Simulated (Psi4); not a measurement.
# UCAM-B3LYP/6-311+G(d,p) (sweep point 7) run of PH (SMILES [PH])

What is the energy change on altering one bond length of PH at UCAM-B3LYP/6-311+G** (sweep point 7)? Input form: a Python script.

The results are computed with Psi4 1.11.

**Experimental background.**

The values here are for the free PH radical in the gas phase and its deuterated form PD, all taken from reference works. For the X ³Σ⁻ ground state, an equilibrium P–H bond length of 1.422 Å is tabulated [2]. Rotational analysis of the emission bands of ³¹P²H gives r₀ = 1.429 Å in the same state and 1.461 Å in the excited A ³Π state [3], so the bond lengthens by 0.032 Å on excitation. The r₀ values are effective lengths for the lowest vibrational level and include zero-point motion, which makes them longer than the equilibrium length by roughly 0.01 Å.

The rotational constants B₀, from the electronic emission spectrum, are 8.412 cm⁻¹ (X ³Σ⁻) and 8.025 cm⁻¹ (A ³Π) for ³¹P¹H, and 4.363 and 4.175 cm⁻¹ for the same two states of ³¹P²H [3]. Deuteration nearly halves B₀ because it almost doubles the reduced mass, while the drop from X to A in both isotopologues reflects the longer bond of the excited state. These constants also refer to the lowest vibrational level, and so lie slightly below the equilibrium constants.

The harmonic frequency ωₑ of the ground state is tabulated as 2380 cm⁻¹ [2], but this is an old value, and later measurements give about 2365 cm⁻¹. The electron affinity of the neutral radical is 1.03 eV [1].

Sources

[1] a printed reference work, on molecular dipole moments, polarizabilities and electron affinities
[2] a printed reference work, on ab initio calculations of small molecule properties
[3] a printed reference work, on spectroscopic constants of diatomic molecules

The runs below aren't set against these values.

## (1) The molecule

PH has 2 atoms, charge 0, and is taken as a triplet. As SMILES, `[PH]`. The coordinates come from a GFN2-xTB relaxation.

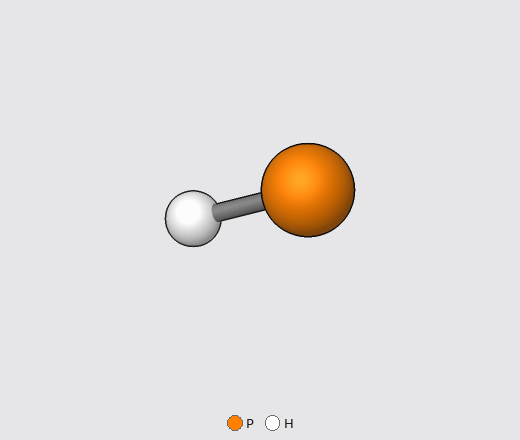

Viewed from a chosen angle; phosphorus orange, hydrogen white.

## (2) A single-point energy at UCAM-B3LYP/6-311+G(d,p) (sweep point 7)

Contents of calc.py:

```python
import psi4

psi4.set_memory('1600 MB')
psi4.set_num_threads(1)
psi4.set_output_file('psi4.out', False)

mol = psi4.geometry("""
0 3
P      0.000000     0.000000     0.000000
H      0.000000     0.000000     1.399070
symmetry c1
""")

psi4.set_options({
    'basis': '6-311+G**',
    'reference': 'uks',
    'puream': True,
    'scf_type': 'pk',
    'dft_radial_points': 99,
    'dft_spherical_points': 590,
    'maxiter': 150,
})

e, wfn = psi4.energy('cam-b3lyp', molecule=mol, return_wfn=True)
print(f'total energy {e:.8f} hartree = {e * 27.211386:.5f} eV')
```

The run is started by

```sh
python calc.py
```

psi4.out:

```text
[...]
  Running in c1 symmetry.
[...]
  Nuclear repulsion =    5.673524669995068
[...]
  Multiplicity = 3
[...]
  Nalpha       = 9
  Nbeta        = 7
[...]
    Number of basis functions: 36
[...]
   @UKS iter   1:  -341.87187126512305   -4.37927e-01   9.19526e-03 DIIS/ADIIS
[...]
   @UKS iter   7:  -341.89007770531015   -6.83775e-09   3.65682e-07 DIIS
[...]
   @S^2 Observed:                2.005221448E+00
[...]
    Orbital Energies [Eh]
    ---------------------
    Alpha Occupied:
       1A    -77.145014     2A     -6.642869     3A     -4.808258
       4A     -4.808258     5A     -4.799840     6A     -0.708517
       7A     -0.413157     8A     -0.315972     9A     -0.315972
    Alpha Virtual:
      10A      0.034474    11A      0.063067    12A      0.067059
      13A      0.067059    14A      0.092961    15A      0.311718
      16A      0.330781    17A      0.330781    18A      0.409722
      19A      0.543800    20A      0.666292    21A      0.666292
      22A      0.694924    23A      0.694924    24A      0.935697
      25A      1.492042    26A      1.492042    27A      1.587188
[...]
  @UKS Final Energy:  -341.89007770531015
   => Energetics <=
    Nuclear Repulsion Energy =              5.6735246699950679
    One-Electron Energy =                -483.5952354606540666
    Two-Electron Energy =                 153.9712323917670460
    DFT Exchange-Correlation Energy =     -17.9395993064181951
    Empirical Dispersion Energy =           0.0000000000000000
    VV10 Nonlocal Energy =                  0.0000000000000000
    Total Energy =                       -341.8900777053101478
[...]
 Multipole Moments:
 ------------------------------------------------------------------------------------
     Multipole            Electronic (a.u.)      Nuclear  (a.u.)        Total (a.u.)
 ------------------------------------------------------------------------------------
 L = 1.  Multiply by 2.5417464519 to convert [e a0] to [Debye]
 Dipole X            :          0.0000000            0.0000000            0.0000000
 Dipole Y            :         -0.0000000            0.0000000           -0.0000000
 Dipole Z            :         -1.0426271            1.3108184            0.2681913
 Magnitude           :                                                    0.2681913
[...]
```

Standard output:

```text
total energy -341.89007771 hartree = -9303.30287 eV
```

It took 2.1 s on 1 thread of AMD EPYC 9R45 (Zen 5), shared host; peak memory 0.31 GiB.

## (3) The distorted shape at the same level

Contents of calc.py:

```python
import psi4

psi4.set_memory('1600 MB')
psi4.set_num_threads(1)
psi4.set_output_file('output.dat', False)

molecule = psi4.geometry("""
0 3
P      0.000000     0.000000    -0.279830
H      0.000000     0.000000     1.399070
units angstrom
symmetry c1
""")

options = {'basis': '6-311+G**', 'reference': 'uks', 'puream': True, 'scf_type': 'pk', 'dft_radial_points': 99, 'dft_spherical_points': 590, 'maxiter': 150}
psi4.set_options(options)

E, wfn = psi4.energy('cam-b3lyp', return_wfn=True)
print('E =', round(E, 9))
```

The run is started by

```sh
python calc.py
```

output.dat:

```text
[...]
  Running in c1 symmetry.
[...]
  Nuclear repulsion =    4.727892167520400
[...]
  Multiplicity = 3
[...]
  Nalpha       = 9
  Nbeta        = 7
[...]
    Number of basis functions: 36
[...]
   @UKS iter   1:  -341.85557610977520   -5.08756e-01   8.98831e-03 ADIIS/DIIS
[...]
   @UKS iter   9:  -341.87399808329297   -6.65881e-09   1.80588e-07 DIIS
[...]
   @S^2 Observed:                2.006423661E+00
[...]
    Orbital Energies [Eh]
    ---------------------
    Alpha Occupied:
       1A    -77.163673     2A     -6.657506     3A     -4.822691
       4A     -4.822691     5A     -4.815815     6A     -0.685977
       7A     -0.391705     8A     -0.319130     9A     -0.319130
    Alpha Virtual:
      10A      0.014271    11A      0.060346    12A      0.066058
      13A      0.066294    14A      0.066294    15A      0.318455
      16A      0.328439    17A      0.328439    18A      0.396816
      19A      0.529407    20A      0.683621    21A      0.683621
      22A      0.689038    23A      0.689038    24A      0.806790
      25A      1.427214    26A      1.427214    27A      1.581605
[...]
  @UKS Final Energy:  -341.87399808329297
   => Energetics <=
    Nuclear Repulsion Energy =              4.7278921675204000
    One-Electron Energy =                -481.6302561717715207
    Two-Electron Energy =                 152.9186536422029690
    DFT Exchange-Correlation Energy =     -17.8902877212448033
    Empirical Dispersion Energy =           0.0000000000000000
    VV10 Nonlocal Energy =                  0.0000000000000000
    Total Energy =                       -341.8739980832929746
[...]
 Multipole Moments:
 ------------------------------------------------------------------------------------
     Multipole            Electronic (a.u.)      Nuclear  (a.u.)        Total (a.u.)
 ------------------------------------------------------------------------------------
 L = 1.  Multiply by 2.5417464519 to convert [e a0] to [Debye]
 Dipole X            :         -0.0000000            0.0000000           -0.0000000
 Dipole Y            :         -0.0000000            0.0000000           -0.0000000
 Dipole Z            :         -1.4896981            1.5729971            0.0832989
 Magnitude           :                                                    0.0832989
[...]
```

Standard output:

```text
E = -341.873998083
```

Run time: 2.4 s. Hardware: 1 thread of AMD EPYC 9R45 (Zen 5), shared host; peak memory 0.31 GiB.

## (4) Outcome

At UCAM-B3LYP/6-311+G** (sweep point 7):

```
                                                         quantity          value
                                        first shape: total energy  -341.89008 Eh
                                       first shape: dipole moment         0.68 D
                  first shape: HOMO energy (highest over α and β)       -8.60 eV
                   first shape: LUMO energy (lowest over α and β)       -2.02 eV
                                                first shape: ⟨S²⟩          2.005
                                    distorted shape: total energy  -341.87400 Eh
                                   distorted shape: dipole moment         0.21 D
              distorted shape: HOMO energy (highest over α and β)       -8.68 eV
               distorted shape: LUMO energy (lowest over α and β)       -2.07 eV
                                            distorted shape: ⟨S²⟩          2.006
energy change with the P1–H2 bond stretched from 1.399 to 1.679 Å       0.438 eV
```

In words: With the P1–H2 bond stretched from 1.399 to 1.679 Å the energy rises by 0.44 eV (10.1 kcal/mol). The first shape isn't relaxed at this level, so the change isn't measured from a minimum.
